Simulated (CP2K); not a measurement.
# A workflow on SF2 (sulfur difluoride), part 4 of 4

CP2K 2026.2. The steps go on from the part before.

## 5. The vertical excitations at HSE06/DZVP-MOLOPT-PBE0-GTH (core potential, admm exchange PBEX, admm type ADMM2, dipole form LENGTH) (run 8)

The input, molecule.xyz:

```xyz
3

F      0.440140     1.116450     0.365400
S     -0.601990     0.126530    -0.315250
F      0.161840    -1.242970    -0.050150
```

The input, gas.inp:

```
&global
  project gas
  run_type ENERGY
  print_level MEDIUM
&end global

&force_eval
  method Quickstep
  &dft
    basis_set_file_name BASIS_MOLOPT_UZH
    basis_set_file_name BASIS_ADMM_UZH
    potential_file_name POTENTIAL_UZH
    &qs
      method GPW
      eps_default 1.0E-10
    &end qs
    ! real-space grids
    &mgrid
      cutoff 800
      rel_cutoff 50
      ngrids 4
    &end mgrid
    ! no periodic images
    &poisson
      periodic NONE
      poisson_solver WAVELET
    &end poisson
    ! self-consistent field
    &scf
      scf_guess ATOMIC
      eps_scf 1.0E-06
      max_scf 150
      &diagonalization
        algorithm STANDARD
      &end diagonalization
      &mixing
        method DIRECT_P_MIXING
        alpha 0.4
      &end mixing
    &end scf
    ! exchange and correlation
    &xc
      &xc_functional
        &hyb_gga_xc_hse06
        &end hyb_gga_xc_hse06
      &end xc_functional
      ! exact exchange
      &hf
        fraction 0.25
        &screening
          eps_schwarz 1.0E-09
        &end screening
        &interaction_potential
          potential_type SHORTRANGE
          omega 0.11
        &end interaction_potential
        &memory
          max_memory 1750
        &end memory
      &end hf
    &end xc
    &auxiliary_density_matrix_method
      admm_type ADMM2
      exch_correction_func PBEX
    &end auxiliary_density_matrix_method
    ! extra output
    &print
      &moments
        periodic F
        reference COM
        max_moment 1
      &end moments
      &mo ON
        energies T
        occupation_numbers T
        ndigits 6
        &each
          qs_scf 0
        &end each
        add_last NUMERIC
      &end mo
      &hirshfeld OFF
      &end hirshfeld
    &end print
  &end dft
  &subsys
    &cell
      abc 9.4 9.4 9.4
      periodic NONE
    &end cell
    &topology
      coord_file_name molecule.xyz
      coord_file_format XYZ
      &center_coordinates
      &end center_coordinates
    &end topology
    &kind F
      basis_set ORB DZVP-MOLOPT-PBE0-GTH-q7
      basis_set AUX_FIT admm-dzp-q7
      potential GTH-PBE0-q7
    &end kind
    &kind S
      basis_set ORB DZVP-MOLOPT-PBE0-GTH-q6
      basis_set AUX_FIT admm-dzp-q6
      potential GTH-PBE0-q6
    &end kind
  &end subsys
  &properties
    ! excited states
    &tddfpt
      nstates 4
      max_iter 50
      convergence [eV] 1.0E-04
      &dipole_moments
        dipole_form LENGTH
      &end dipole_moments
    &end tddfpt
  &end properties
&end force_eval
```

On the command line:

```bash
$ OMP_NUM_THREADS=2 cp2k.psmp -i gas.inp -o gas.out
```

Log:

```text
CP2K| version string:                                       CP2K version 2026.2
 CP2K| Input file name                                                   gas.inp

 GLOBAL| Basis set file name                                    BASIS_MOLOPT_UZH
 GLOBAL| Potential file name                                       POTENTIAL_UZH
 GLOBAL| Coordinate file name                                       molecule.xyz
 GLOBAL| Method name                                                        CP2K
 GLOBAL| Project name                                                        gas
 GLOBAL| Run type                                                         ENERGY
 GLOBAL| FFT library                                                       FFTW3
 GLOBAL| Diagonalization library                                       ScaLAPACK
 GLOBAL| Global print level                                               MEDIUM
 GLOBAL| Total number of message passing processes                             1
 GLOBAL| Number of threads for this process                                    2
 GLOBAL| CPU model name                                                  UNKNOWN

 CELL| Volume [angstrom^3]:                                           830.584000
 CELL| Vector a [angstrom]:       9.400     0.000     0.000   |a| =     9.400000
 CELL| Vector b [angstrom]:       0.000     9.400     0.000   |b| =     9.400000
 CELL| Vector c [angstrom]:       0.000     0.000     9.400   |c| =     9.400000
 CELL| Angle (b,c), alpha [degree]:                                    90.000000
 CELL| Angle (a,c), beta  [degree]:                                    90.000000
 CELL| Angle (a,b), gamma [degree]:                                    90.000000
 CELL| Numerically orthorhombic:                                             YES
 CELL| Periodicity                                                          NONE

 GENERATE|  Preliminary Number of Bonds generated:                             0
 GENERATE|  Achieved consistency in connectivity generation.

 DFT| Spin restricted Kohn-Sham (RKS) calculation                            RKS
 DFT| Multiplicity                                                             1
 DFT| Number of spin states                                                    1
 DFT| Charge                                                                   0
 DFT| Self-interaction correction (SIC)                                       NO
 DFT| Cutoffs: density                                              1.000000E-10
 DFT|          gradient                                             1.000000E-10
 DFT|          tau                                                  1.000000E-10
 DFT|          cutoff_smoothing_range                               0.000000E+00
 DFT| XC density smoothing                                                  NONE
 DFT| XC derivatives                                                          PW

 FUNCTIONAL| HYB_GGA_XC_HSE06:
 FUNCTIONAL| {scale=1.000, spin-unpolarized}

 QS| Method:                                                                 GPW
 QS| Density plane wave grid type                        NON-SPHERICAL FULLSPACE
 QS| Number of grid levels:                                                    4
 QS| Density cutoff [a.u.]:                                                400.0
 QS| Multi grid cutoff [a.u.]: 1) grid level                               400.0
 QS|                           2) grid level                               133.3
 QS|                           3) grid level                                44.4
 QS|                           4) grid level                                14.8
 QS| Grid level progression factor:                                          3.0
 QS| Relative density cutoff [a.u.]:                                        25.0
 QS| Interaction thresholds: eps_pgf_orb:                                1.0E-05
 QS|                         eps_filter_matrix:                          0.0E+00
 QS|                         eps_core_charge:                            1.0E-12
 QS|                         eps_rho_gspace:                             1.0E-10
 QS|                         eps_rho_rspace:                             1.0E-10
 QS|                         eps_gvg_rspace:                             1.0E-05
 QS|                         eps_ppl:                                    1.0E-02
 QS|                         eps_ppnl:                                   1.0E-07

 ADMM| Specific ADMM type specified                                        ADMM2
 ADMM| Density matrix purification method                                   NONE
 ADMM| Orbital projection on ADMM basis
 ADMM| eps_filter                                                0.000000000
 ADMM| Exchange functional in correction term                               PBEX

 ATOMIC KIND INFORMATION

  1. Atomic kind: F                                     Number of atoms:       2

     Orbital Basis Set                                   DZVP-MOLOPT-PBE0-GTH-q7

       Number of orbital shell sets:                                           1
       Number of orbital shells:                                               5
       Number of primitive Cartesian functions:                                5
       Number of Cartesian basis functions:                                   14
       Number of spherical basis functions:                                   13
       Norm type:                                                              2

     Auxiliary Fit Basis Set                                         admm-dzp-q7

[... 140 lines left out ...]
  Step     Update method      Time    Convergence         Total energy    Change
[... 17 lines left out ...]
  *** SCF run converged in    14 steps ***
[... 8 lines left out ...]
  Core Hamiltonian energy:                                     41.73518405655530
  Hartree energy:                                              66.31651402563861
  Exchange-correlation energy:                                 -9.31746339391303
  Hartree-Fock Exchange energy:                                -2.15271143533974
[... 1 line left out ...]
  Total energy:                                               -58.54716161766183
[... 27 lines left out ...]
  Dipoles are based on the traditional operator.
  Dipole moment [Debye]
[... 20 lines left out ...]
 TDDFPT| Davidson iteration convergence                                0.367E-05
[... 22 lines left out ...]
          Step            Time         Convergence           Conv. states
[... 2 lines left out ...]
    State    Exc. energy (eV)      Convergence (eV)
[... 7 lines left out ...]
    State    Exc. energy (eV)      Convergence (eV)
[... 5 lines left out ...]
             2            15.9          5.3218E-02                      0

    State    Exc. energy (eV)      Convergence (eV)
        1       3.3783424            -3.8108E-04
        2       4.9243025            -1.8319E-03
        3       9.0358567            -1.2419E-02
        4       9.2571285            -5.1334E-01

             3            16.8          1.8865E-02                      0

    State    Exc. energy (eV)      Convergence (eV)
        1       3.3783398            -2.6408E-06
        2       4.9242897            -1.2753E-05
        3       9.0354251            -4.3160E-04
        4       9.2378903            -1.9238E-02

             4            17.1          7.0699E-04                      2

    State    Exc. energy (eV)      Convergence (eV)
        1       3.3783398            -7.9011E-09
        2       4.9242896            -9.9869E-08
        3       9.0354039            -2.1117E-05
        4       9.2368051            -1.0852E-03

             5            17.6          3.9880E-05                      3

    State    Exc. energy (eV)      Convergence (eV)
        1       3.3783398            -1.8608E-11
        2       4.9242896            -1.8674E-09
        3       9.0354027            -1.2100E-06
        4       9.2367895            -1.5562E-05

             6            17.5          5.7190E-07                      4

 -------------------------------------------------------------------------------
 -  TDDFPT run converged in 6 iteration(s)
 -------------------------------------------------------------------------------

 R-TDDFPT states of multiplicity 1
 Transition dipoles calculated using length formulation

         State    Excitation        Transition dipole (a.u.)        Oscillator
         number   energy (eV)       x           y           z     strength (a.u.)
         ------------------------------------------------------------------------
 TDDFPT|      1       3.37834   3.2469E-06  7.4080E-06 -4.5551E-06   7.13205E-12
 TDDFPT|      2       4.92429  -1.4142E-01 -2.8862E-02  2.5846E-01   1.05722E-02
 TDDFPT|      3       9.03540   1.2426E-01 -2.6188E-02  6.5173E-02   4.50994E-03
 TDDFPT|      4       9.23679   5.4267E-02  4.5945E-01  8.0836E-02   4.99156E-02

 TDDFPT : CheckSum E =   0.52310518E+00

 TDDFPT : CheckSum F =   0.51221878E-01

 -------------------------------------------------------------------------------
 -                            Excitation analysis                              -
 -------------------------------------------------------------------------------
        State             Occupied              Virtual             Excitation
        number             orbital              orbital             amplitude
 -------------------------------------------------------------------------------
             1   3.37834 eV
                                10                   11               0.999274
             2   4.92429 eV
                                10                   12               0.993629
                                 6                   12              -0.056552
             3   9.03540 eV
                                 8                   11               0.983124
                                 9                   12               0.137982
                                 5                   12              -0.087593
                                 4                   11               0.063735
             4   9.23679 eV
                                 9                   11               0.826043
                                 8                   12              -0.524347
                                 5                   11               0.130660
                                10                   15               0.114998
                                 4                   12              -0.077647
 -------------------------------------------------------------------------------

 -------------------------------------------------------------------------------
 -                            Natural Orbital analysis                         -
 -------------------------------------------------------------------------------
   STATE NR.      1             3.37834 eV
     Particle-Hole state: 1   Spin:1     Eigenvalue: 0.99905   Sum Eigv: 0.99905
   STATE NR.      2             4.92429 eV
     Particle-Hole state: 1   Spin:1     Eigenvalue: 0.99528   Sum Eigv: 0.99528
   STATE NR.      3             9.03540 eV
     Particle-Hole state: 1   Spin:1     Eigenvalue: 0.97127   Sum Eigv: 0.97127
     Particle-Hole state: 2   Spin:1     Eigenvalue: 0.02716   Sum Eigv: 0.99843
   STATE NR.      4             9.23679 eV
     Particle-Hole state: 1   Spin:1     Eigenvalue: 0.70076   Sum Eigv: 0.70076
     Particle-Hole state: 2   Spin:1     Eigenvalue: 0.28299   Sum Eigv: 0.98375
 -------------------------------------------------------------------------------

 ENERGY| Total FORCE_EVAL ( QS ) energy [hartree]            -58.547161617661828

 MEMORY| Estimated peak process memory [MiB]                                2952

 -------------------------------------------------------------------------------
 ----                             MULTIGRID INFO                            ----
 -------------------------------------------------------------------------------
 count for grid        1:           2785          cutoff [a.u.]          400.00
 count for grid        2:           3997          cutoff [a.u.]          133.33
 count for grid        3:           1711          cutoff [a.u.]           44.44
 count for grid        4:            970          cutoff [a.u.]           14.81
 total gridlevel count  :           9463

 -------------------------------------------------------------------------------
 -                                                                             -
 -                                T I M I N G                                  -
 -                                                                             -
 -------------------------------------------------------------------------------
 SUBROUTINE                       CALLS  ASD         SELF TIME        TOTAL TIME
                                MAXIMUM       AVERAGE  MAXIMUM  AVERAGE  MAXIMUM
 CP2K                                 1  1.0    0.184    0.184  201.184  201.184
 qs_energies                          1  2.0    0.000    0.000  199.731  199.731
 fft_wrap_pw1pw2                   1354 11.3    0.027    0.027  121.495  121.495
 fft_wrap_pw1pw2_400                889 12.4   17.532   17.532  118.896  118.896
 qs_energies_properties               1  3.0    0.000    0.000  106.264  106.264
 tddfpt                               1  4.0    0.000    0.000  106.264  106.264
 tddfpt_energies                      1  5.0    0.000    0.000  106.240  106.240
 tddfpt_davidson_solver               1  6.0    0.001    0.001  100.176  100.176
 tddfpt_compute_Aop_evects            6  7.0    0.000    0.000  100.149  100.149
 fhxc_kernel                          6  8.0    0.002    0.002   99.614   99.614
 scf_env_do_scf                       1  3.0    0.000    0.000   92.847   92.847
 scf_env_do_scf_inner_loop           14  4.0    0.001    0.001   92.847   92.847
 qs_ks_update_qs_env                 14  5.0    0.000    0.000   88.559   88.559
 rebuild_ks_matrix                   14  6.0    0.000    0.000   88.558   88.558
 qs_ks_build_kohn_sham_matrix        14  7.0    0.002    0.002   88.558   88.558
 -------------------------------------------------------------------------------

 -------------------------------------------------------------------------------
```

It took 3.4 min on 2 threads of Arm Neoverse V1, shared host; peak memory 3 GiB.

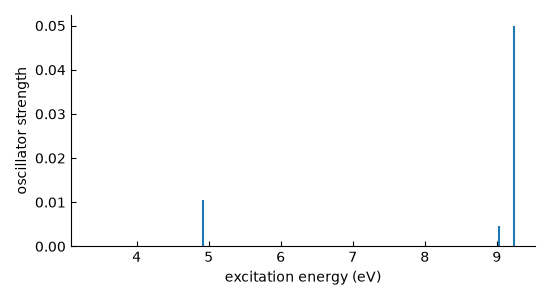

Vertical excitations as sticks.

The roots found:

| excited state | energy (eV) | strength |
| --- | --- | --- |
| 1 | 3.378 | 0.0000 |
| 2 | 4.924 | 0.0106 |
| 3 | 9.035 | 0.0045 |
| 4 | 9.237 | 0.0499 |

## 6. Overview of the runs

| run | cutoff | energy (Eh) | dipole moment (D) | HOMO energy (eV) | lowest excitation energy (eV) | wall time |
| --- | --- | --- | --- | --- | --- | --- |
| 5 | 350 | -58.547550 | 1.16 | -6.84 | 3.38 | 45 s |
| 6 | 450 | -58.547638 | 1.16 | -6.84 | 3.38 | 62 s |
| 7 | 600 | -58.547281 | 1.16 | -6.84 | 3.38 | 2.6 min |
| 8 | 800 | -58.547162 | 1.16 | -6.84 | 3.38 | 3.4 min |

Convergence of the HOMO energy of singlet SF2 with the cutoff, against the last point:

| cutoff | from the last (eV) | wall time |
| --- | --- | --- |
| 350 Ry | -0.0043 | 45 s |
| 450 Ry | -0.0013 | 62 s |
| 600 Ry | -0.0003 | 2.6 min |
| 800 Ry | +0.0000 | 3.4 min |

Convergence of the dipole moment of singlet SF2 with the cutoff, against the last point:

| cutoff | from the last (D) | wall time |
| --- | --- | --- |
| 350 Ry | +0.0007 | 45 s |
| 450 Ry | +0.0002 | 62 s |
| 600 Ry | +0.0000 | 2.6 min |
| 800 Ry | +0.0000 | 3.4 min |

## 7. Summary of results

What follows sums up all 4 parts.

| quantity | value |
| --- | --- |
| run 8, HSE06/DZVP-MOLOPT-PBE0-GTH: total energy | -58.54716 Eh |
| run 8, HSE06/DZVP-MOLOPT-PBE0-GTH: dipole moment | 1.16 D |
| run 8, HSE06/DZVP-MOLOPT-PBE0-GTH: HOMO energy | -6.84 eV |
| run 8, HSE06/DZVP-MOLOPT-PBE0-GTH: lowest excitation energy | 3.38 eV |

**Reading.** For the HOMO energy of singlet SF2 to stay within 0.001 eV of the last point, 600 Ry is the first point of the series from which all later ones do (2.6 min against 3.4 min). Over the runs the total energy spans 0.013 eV. All runs together took 7.8 min, the longest 3.4 min.
